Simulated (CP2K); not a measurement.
**SiH4 (SMILES [H][Si]([H])([H])[H]): a first try and a second**

Aim: energy and gradient of SiH4 at MNDO.

Program for the calculation: CP2K 2026.2.

3 further runs of the same task are left out: 3 set aside as unsound or not needed.

**Experimental background.**

All values here are for the gas-phase molecule and come from reference works, so they suit general comparison rather than fine tests. The Si–H bond length is given as 1.480 ± 0.005 Å [3], with 1.479 Å [1] and 1.481 Å [2] beside it.

The vibrational fundamentals include the symmetric stretch ν₁ (a₁) at 2187.0 cm⁻¹, the antisymmetric stretch ν₃ (t₂) at 2190.6 cm⁻¹ and the bend ν₄ (t₂) at 914.2 cm⁻¹ [7]. Anharmonicity puts the observed stretches roughly 80 cm⁻¹ below harmonic frequencies, far more than the gap between the two.

The standard enthalpy of formation of the gas is 34.3 kJ/mol [4]; another compilation gives 8.2 kcal/mol at 298.15 K [6], which is the same value within rounding. Relative to a static reaction energy from solid silicon and H₂, zero-point motion raises the enthalpy by about 20 kJ/mol, and thermal terms at room temperature lower it by about 10 kJ/mol.

The first ionisation energy is 11.00 ± 0.02 eV [10]. This corresponds to the adiabatic threshold; vertical ionisation lies more than 1 eV higher, because the cation distorts strongly from the tetrahedral shape.

For the Si 2p core level, Rydberg series limits in soft X-ray absorption lie at 107.2 eV (2p₃/₂) and 107.8 eV (2p₁/₂) [9]. The difference of 0.6 eV is the spin-orbit splitting. Photoelectron spectroscopy gives a Si 2p binding energy of 107.1 eV [12], slightly below both limits.

Gas-kinetic measurements give Arrhenius activation energies for hydrogen abstraction. For attack by CF₃ they are 4.9 kcal/mol with SiH₄ and 6.0 kcal/mol with SiD₄; for CH₃ they are 6.9 and 8.2 kcal/mol [8]. Deuteration thus raises the activation energy by 1.1 and 1.3 kcal/mol, in the direction expected from the lower zero-point energy of the Si–D bond. These are fitted rate parameters, not classical barrier heights.

The remaining values are less secure. The bend ν₂ (e) is listed at 974.6 cm⁻¹ [7], a little above the usual value of about 970 cm⁻¹. Stretching frequencies of 2180 cm⁻¹ (symmetric) and 2183 cm⁻¹ (antisymmetric) [1] are old and several cm⁻¹ too low. A formation enthalpy of 30.54 kJ/mol [5] is likewise an older figure, below the now usual 34 kJ/mol. The average dipole polarizability of 5.44 × 10⁻²⁴ cm³ [11] is unusually high, the usual value being about 4.8 × 10⁻²⁴ cm³.

Sources

[1] a printed reference work, on XH stretching frequencies of simple hydrides
[2] a printed reference work, on equilibrium geometries of small hydride molecules
[3] a printed reference work, on bond lengths and angles of inorganic molecules
[4] a printed reference work, on standard thermodynamic data of inorganic substances
[5] a printed reference work, on standard thermochemical data of inorganic and organic substances
[6] a printed reference work, on standard thermochemical properties of inorganic compounds
[7] a printed reference work, on vibrational frequencies of small polyatomic molecules
[8] a printed reference work, on gas-phase hydrogen abstraction by radicals from silanes
[9] a printed reference work, on synchrotron absorption and photoionization spectroscopy of molecules
[10] a printed reference work, on ionisation energies of gas-phase atoms and small molecules
[11] a printed reference work, on average electric dipole polarizabilities of molecules
[12] a printed reference work, on core-level binding energies from photoelectron spectroscopy

This is context; the session makes no direct comparison.

### Step 1. Starting point

SiH4 has 5 atoms, charge 0, and is taken as a singlet. As SMILES, `[H][Si]([H])([H])[H]`. The coordinates come from a GFN2-xTB relaxation.

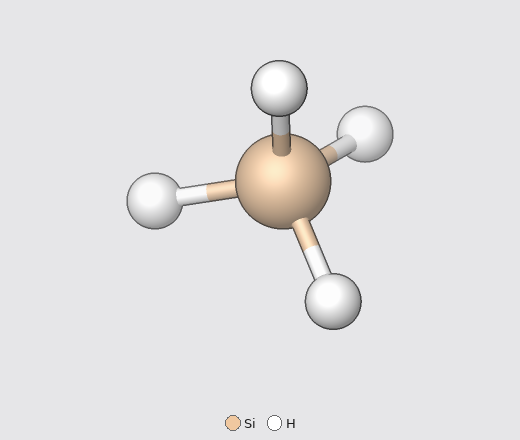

Viewed from a chosen angle; silicon light orange, hydrogen white.

### Step 2. The input as first written

The input, gas.inp:

```
&global
 project_name gas
 RUNTYPE ENERGY_FORCE
 print_level MEDIUM
&end

&force_eval
 method QS
 &dft
  charge 0
  multiplicity 1
  &qs
   method MNDO
   eps_default 1.0E-10
   &se
    &coulomb
     cutoff [angstrom] 50
     rc_range [angstrom] 0
    &end
    &exchange
     cutoff [angstrom] 50
     rc_range [angstrom] 0
    &end
   &end
  &end
  &poisson
   periodic NONE
   poisson_solver ANALYTIC
  &end
  &scf
   scf_guess ATOMIC
   eps_scf 1.0E-06
   max_scf 100
   added_mos 8
   &diagonalization
    algorithm STANDARD
   &end
   &mixing
    method DIRECT_P_MIXING
    alpha 0.4
   &end
  &end
  &print
   &moments
    periodic F
    reference COM
    max_moment 1
   &end
   &mo ON
    energies T
    occupation_numbers T
    ndigits 6
    &each
     qs_scf 0
    &end
    add_last NUMERIC
   &end
   &hirshfeld OFF
   &end
  &end
 &end
 &subsys
  &cell
   abc [angstrom] 14.1 14.4 14
   periodic NONE
  &end
  &coord
   SCALED T
   Si   0.47600177   0.49971215   0.46560929
   H    0.47679894   0.49836562   0.56995143
   H    0.57340532   0.50049687   0.43004857
   H    0.42659468   0.58281910   0.43233714
   H    0.42718688   0.41718090   0.43006786
  &end
 &end
 &print
  &forces ON
  &end
 &end
&end
```

On the command line:

```console
$ OMP_NUM_THREADS=1 cp2k.psmp gas.inp > gas.out
```

Output:

```text
Possible matches for unknown keyword

 RUNTYPE

   keyword RUN_TYPE in section %__ROOT__%GLOBAL score:  109
   enum RTP in section %__ROOT__%GLOBAL for keyword RUN_TYPE score:  106
   enum AUTO in section %__ROOT__%GLOBAL for keyword ELPA_KERNEL score:  105
   enum NONE in section %__ROOT__%GLOBAL for keyword RUN_TYPE score:  105
   enum PINT in section %__ROOT__%GLOBAL for keyword RUN_TYPE score:  105

 *******************************************************************************
 *   ___                                                                       *
 *  /   \                                                                      *
 * [ABORT]                                                                     *
 *  \___/           found an unknown keyword RUNTYPE in section GLOBAL         *
 *    |                                                                        *
 *  O/|                                                                        *
 * /| |                                                                        *
 * / \                                               input/input_parsing.F:253 *
 *******************************************************************************

 ===== Routine Calling Stack =====

            3 section_vals_parse
            2 section_vals_parse
            1 read_input
```

It took 0.95 s on 1 thread of Intel Xeon 6975P-C (Granite Rapids), shared host; peak memory 0.16 GiB.

### Step 3. Diagnosis

The program refused the input.

The log says `Possible matches for unknown keyword`. What is wrong: the input text is malformed or holds a word that the program doesn't know.

### Step 4. Try two

The input, job.inp:

```
&GLOBAL
  PROJECT_NAME job
  RUN_TYPE ENERGY_FORCE
  PRINT_LEVEL MEDIUM
&END

&FORCE_EVAL
  METHOD QS
  &DFT
    &QS
      METHOD MNDO
      EPS_DEFAULT 1.0E-10
      &SE
        &COULOMB
          CUTOFF [angstrom] 50
          RC_RANGE [angstrom] 0
        &END
        &EXCHANGE
          CUTOFF [angstrom] 50
          RC_RANGE [angstrom] 0
        &END
      &END
    &END
    &POISSON
      PERIODIC NONE
      POISSON_SOLVER ANALYTIC
    &END
    &SCF
      SCF_GUESS ATOMIC
      EPS_SCF 1.0E-06
      MAX_SCF 100
      ADDED_MOS 8
      &DIAGONALIZATION
        ALGORITHM STANDARD
      &END
      &MIXING
        METHOD DIRECT_P_MIXING
        ALPHA 0.4
      &END
    &END
    &PRINT
      &MOMENTS
        PERIODIC F
        REFERENCE COM
        MAX_MOMENT 1
      &END
      &MO ON
        ENERGIES T
        OCCUPATION_NUMBERS T
        NDIGITS 6
        &EACH
          QS_SCF 0
        &END
        ADD_LAST NUMERIC
      &END
      &HIRSHFELD OFF
      &END
    &END
  &END
  &SUBSYS
    &CELL
      ABC 14.1 14.4 14
      PERIODIC NONE
    &END
    &COORD
      SCALED T
      Si   0.47600177   0.49971215   0.46560929
      H    0.47679894   0.49836562   0.56995143
      H    0.57340532   0.50049687   0.43004857
      H    0.42659468   0.58281910   0.43233714
      H    0.42718688   0.41718090   0.43006786
    &END
  &END
  &PRINT
    &FORCES ON
    &END
  &END
&END
```

On the command line:

```console
$ OMP_NUM_THREADS=1 cp2k.psmp job.inp > job.out
```

Output:

```text
CP2K| version string:                                       CP2K version 2026.2
[...]
 GLOBAL| Method name                                                        CP2K
[...]
 GLOBAL| Run type                                                   ENERGY_FORCE
[...]
 *** WARNING in qs_environment.F:2210 :: More added MOs requested than     ***
 *** available. The full set of unoccupied MOs will be used. Use           ***
 *** 'ADDED_MOS -1' to always use all available MOs and to get rid of this ***
[...]
                             - Atoms:                                          5
[...]
                             - Spherical basis functions:                      8
[...]
 Number of electrons:                                                          8
[...]
     1 P_Mix/Diag. 0.40E+00    0.0     0.78096119        -3.5761407155 -3.58E+00
[...]
    13 DIIS/Diag.  0.43E-07    0.0     0.00000010        -5.2871701697 -5.12E-10
  *** SCF run converged in    13 steps ***
  Core-core repulsion energy [eV]:                            158.58397957350041
  Core Hamiltonian energy [eV]:                              -167.87979647828664
  Two-electron integral energy [eV]:                         -269.15080019393025
  Electronic energy [eV]:                                    -302.45519657525176
  Total energy [eV]:                                         -143.87121700175135
  Atomic reference energy [eV]:                               144.20218640639916
  Heat of formation [kcal/mol]:                                 7.63233639148505
[...]
 SE_DIPOLE| Moment [Debye]         -0.00065734       0.00040962      -0.00099545
 SE_DIPOLE| Derivative [a.u.]       0.00000000       0.00000000       0.00000000
 ENERGY| Total FORCE_EVAL ( QS ) energy [hartree]             -5.287170169667329
 FORCES| Atomic forces [hartree/bohr]
 FORCES|   Atom     x               y               z               |f|
 FORCES|      1 -1.50849195E-05  5.39093744E-05 -1.04748657E-05   5.69517187E-05
 FORCES|      2 -2.25677268E-04  4.03364921E-04 -3.04485704E-02   3.04520783E-02
 FORCES|      3 -2.86004360E-02 -2.32133603E-04  1.03836370E-02   3.04279271E-02
 FORCES|      4  1.45246586E-02 -2.49407094E-02  9.71635170E-03   3.04534429E-02
 FORCES|      5  1.43165396E-02  2.47155687E-02  1.03590565E-02   3.03830989E-02
 FORCES| Sum     5.89805982E-17  6.93889390E-17  1.38777878E-17
 FORCES| Total atomic force                                       9.21201868E-17
[...]
```

Wall time 0.99 s (1 thread of Intel Xeon 6975P-C (Granite Rapids), shared host); peak memory 0.18 GiB.

### Step 5. Results

Level: MNDO.

```
                                 quantity         value
                             total energy   -5.28717 Eh
                            dipole moment        0.00 D
                              HOMO energy     -11.70 eV
                              LUMO energy       2.36 eV
                            HOMO–LUMO gap      14.06 eV
heat of formation at this unrelaxed shape  7.6 kcal/mol
                 largest force on an atom    1.566 eV/Å
```

In words: The largest force is 1.57 eV/Å: the shape isn't a stationary point for this species at this level.
